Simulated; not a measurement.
**SiH3Br (SMILES [SiH3]Br): CCSD(T)/STO-3G**

Aim: the vertical ionisation energy of SiH3Br at CCSD(T)/STO-3G, from 2 runs. 

The calculation is run with an electronic-structure code.

56 further runs of the same task are left out: 6 that didn't finish, 50 set aside as unsound or not needed.

**Experimental background.**

All values here refer to gaseous SiH₃Br and are taken from reference compilations.

Microwave spectroscopy gives the Si–Br bond length. One compilation lists 2.210 Å [4]; another lists 2.209 Å [3], an old value that is labelled as an equilibrium length but is probably an effective one. An effective length includes zero-point motion and would normally exceed the minimum-energy distance by a few thousandths of an ångström, more than the difference between the two entries.

Four of the molecule's six fundamentals, all from vibrational spectroscopy, are given here. The two Si–H stretches nearly coincide, with the symmetric ν₁ (a₁) at 2200 cm⁻¹ and the degenerate ν₄ (e) at 2196 cm⁻¹ [2]. The symmetric SiH₃ deformation ν₂ (a₁) lies at 930 cm⁻¹, and the Si–Br stretch ν₃ (a₁) at 430 cm⁻¹ [2]. These are observed transitions, not harmonic frequencies. Anharmonicity matters most for the Si–H stretches, whose harmonic wavenumbers lie higher by roughly 80 cm⁻¹, far more than the separation of ν₁ and ν₄.

Gas-phase measurement of the electric dipole moment gives a total of 1.33 ± 0.03 D [1].

Photoelectron spectroscopy of the gas gives a Si 2p binding energy of 108.0 eV [5], quoted as one energy for the 2p level as a whole.

Sources

[1] a printed reference work, on gas-phase electric dipole moments of inorganic molecules
[2] a printed reference work, on vibrational frequencies of small polyatomic molecules
[3] a printed reference work, on microwave rotational spectra and molecular bond lengths
[4] a printed reference work, on gas-phase molecular structures of inorganic molecules
[5] a printed reference work, on core-level binding energies from photoelectron spectroscopy

The runs below aren't set against these values.

## 1. The system as given

The species is SiH3Br (5 atoms), meant as a singlet with charge 0. As SMILES, `[SiH3]Br`. The shape is that of a PBE0-D4/def2-TZVP optimisation.

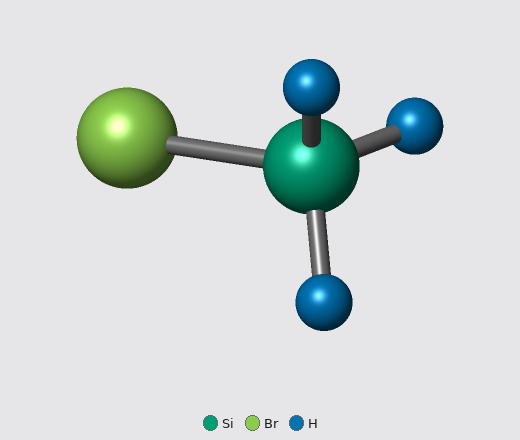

The structure, seen from a chosen angle (silicon teal, bromine green, hydrogen blue).

## 2. A single-point energy at CCSD(T)/STO-3G

File run.yaml:

```yaml
crystal:
  periodic: [false, false, false]
  atoms:
    - {symbol: Si, position_ang: [-0.147420, 0.056100, -0.043220]}
    - {symbol: Br, position_ang: [1.853020, -0.705130, 0.543250]}
    - {symbol: H, position_ang: [-1.064550, -0.105170, 1.107850]}
    - {symbol: H, position_ang: [-0.625550, -0.731350, -1.202270]}
    - {symbol: H, position_ang: [-0.015510, 1.485560, -0.405610]}
basis:
  gaussian:
    orbitals: STO-3G
correlation:
  method: ccsd_t
  frozen_orbitals: {Br: 9, H: 0, Si: 5}
accuracy: high
scf:
  omitted_lower_state_checks: [cluster_reference, increment]
```

Started as:

```sh
$ dft run run.yaml --threads 1 --pin off --max-ram 3480MiB --events-out events.jsonl --progress --plain --runs-dir runs
```

The log of the run (excerpt; [...] marks lines left out):

```text
Warning: RAYON_NUM_THREADS=1 ignored (pool sized by the plan → 1); use --threads N
Functional definition: HF
  name "HF"
[...]
441 factors; integrals over basis functions are off by at most 9.1e-9 eV
[...]
mean field -77064.05251989 eV, -2832.0516942151 hartree, gradient 3.4e-8 eV, S^2 0.000000; 0 other end points of the search recorded, 0 dependent functions left out
14 core orbitals not correlated: weight in the atoms' cores, before any rotation towards them, 1.000 or more for the frozen orbitals, at most 0.000 for the correlated occupied ones
reference -77064.05251989 eV, -2832.0516942151 hartree; 12, 12 occupied and 4, 4 virtual orbitals, 441 factors
second order -1.25623261 eV of doubles, -0.00000000 eV of singles
cycle   1  -1.62396712 eV  change   -3.7e-1 eV  update   5.2e-2
[...]
cycle  17  -1.82890077 eV  change   -1.4e-9 eV  update  5.1e-10
perturbative correction -0.01544119 eV, -0.0005674533 hartree
Total energy: -77065.89686186 eV, -2832.1194725321 hartree
Checks for a lower state left out: cluster_reference, increment
```

It took 0.36 s on 1 thread of Arm Neoverse V1, shared host.

## 3. The doublet cation

File molecule.yaml:

```yaml
crystal:
  periodic: [false, false, false]
  atoms:
    - symbol: Si
      position_ang: [-0.147420, 0.056100, -0.043220]
    - symbol: Br
      position_ang: [1.853020, -0.705130, 0.543250]
    - symbol: H
      position_ang: [-1.064550, -0.105170, 1.107850]
    - symbol: H
      position_ang: [-0.625550, -0.731350, -1.202270]
    - symbol: H
      position_ang: [-0.015510, 1.485560, -0.405610]
basis:
  gaussian:
    orbitals: STO-3G
total_charge: 1
magnetization:
  spin_polarized: true
  initial_magnetization: 1
correlation:
  method: ccsd_t
  frozen_orbitals: {Br: 9, H: 0, Si: 5}
accuracy: high
scf:
  omitted_lower_state_checks: [cluster_reference, increment]
```

Started as:

```sh
$ dft run molecule.yaml --threads 1 --pin off --max-ram 3480MiB --events-out events.jsonl --progress --plain --runs-dir runs
```

The log of the run (excerpt; [...] marks lines left out):

```text
Warning: RAYON_NUM_THREADS=1 ignored (pool sized by the plan → 1); use --threads N
[... 2 set-up lines as earlier in the session ...]
[...]
441 factors; integrals over basis functions are off by at most 9.1e-9 eV
[...]
mean field -77056.48614548 eV, -2831.7736350840 hartree, gradient 4.8e-8 eV, S^2 0.752275; 10 other end points of the search recorded, 0 dependent functions left out
14 core orbitals not correlated: weight in the atoms' cores, before any rotation towards them, 1.000 or more for the frozen orbitals, at most 0.000 for the correlated occupied ones
reference -77056.48614548 eV, -2831.7736350840 hartree; 12, 11 occupied and 4, 5 virtual orbitals, 441 factors
second order -1.20736750 eV of doubles, -0.00000000 eV of singles
cycle   1  -1.58073925 eV  change   -3.7e-1 eV  update   5.4e-2
[...]
cycle  20  -1.80796756 eV  change   -1.3e-9 eV  update   1.7e-9
perturbative correction -0.01602801 eV, -0.0005890185 hartree
Total energy: -77058.31014105 eV, -2831.8406656850 hartree
Checks for a lower state left out: cluster_reference, increment
```

It took 2.5 s on 1 thread of Arm Neoverse V1, shared host; peak memory 0.11 GiB.

## 4. Outcome

At CCSD(T)/STO-3G, 14 core orbitals frozen:

```
                                                    quantity           value
                                singlet SiH3Br: total energy  -2832.11947 Eh
singlet SiH3Br: correlation energy (14 core orbitals frozen)       -67.8 mEh
                              singlet SiH3Br: (T) correction       -0.57 mEh
                               singlet SiH3Br: T1 diagnostic           0.004
                                doublet cation: total energy  -2831.84067 Eh
doublet cation: correlation energy (14 core orbitals frozen)       -67.0 mEh
                              doublet cation: (T) correction       -0.59 mEh
           doublet cation: ⟨S²⟩ of the reference determinant           0.752
                               doublet cation: T1 diagnostic           0.009
          vertical ionisation energy (to the doublet cation)        7.587 eV
```

What this shows: The vertical ionisation energy comes to 7.59 eV (175 kcal/mol). In a minimal basis such a difference can be off by several eV, whatever the method. The triples (singlet SiH3Br) make up 0.8 % of the correlation energy. The triples (doublet cation) make up 0.9 % of the correlation energy.
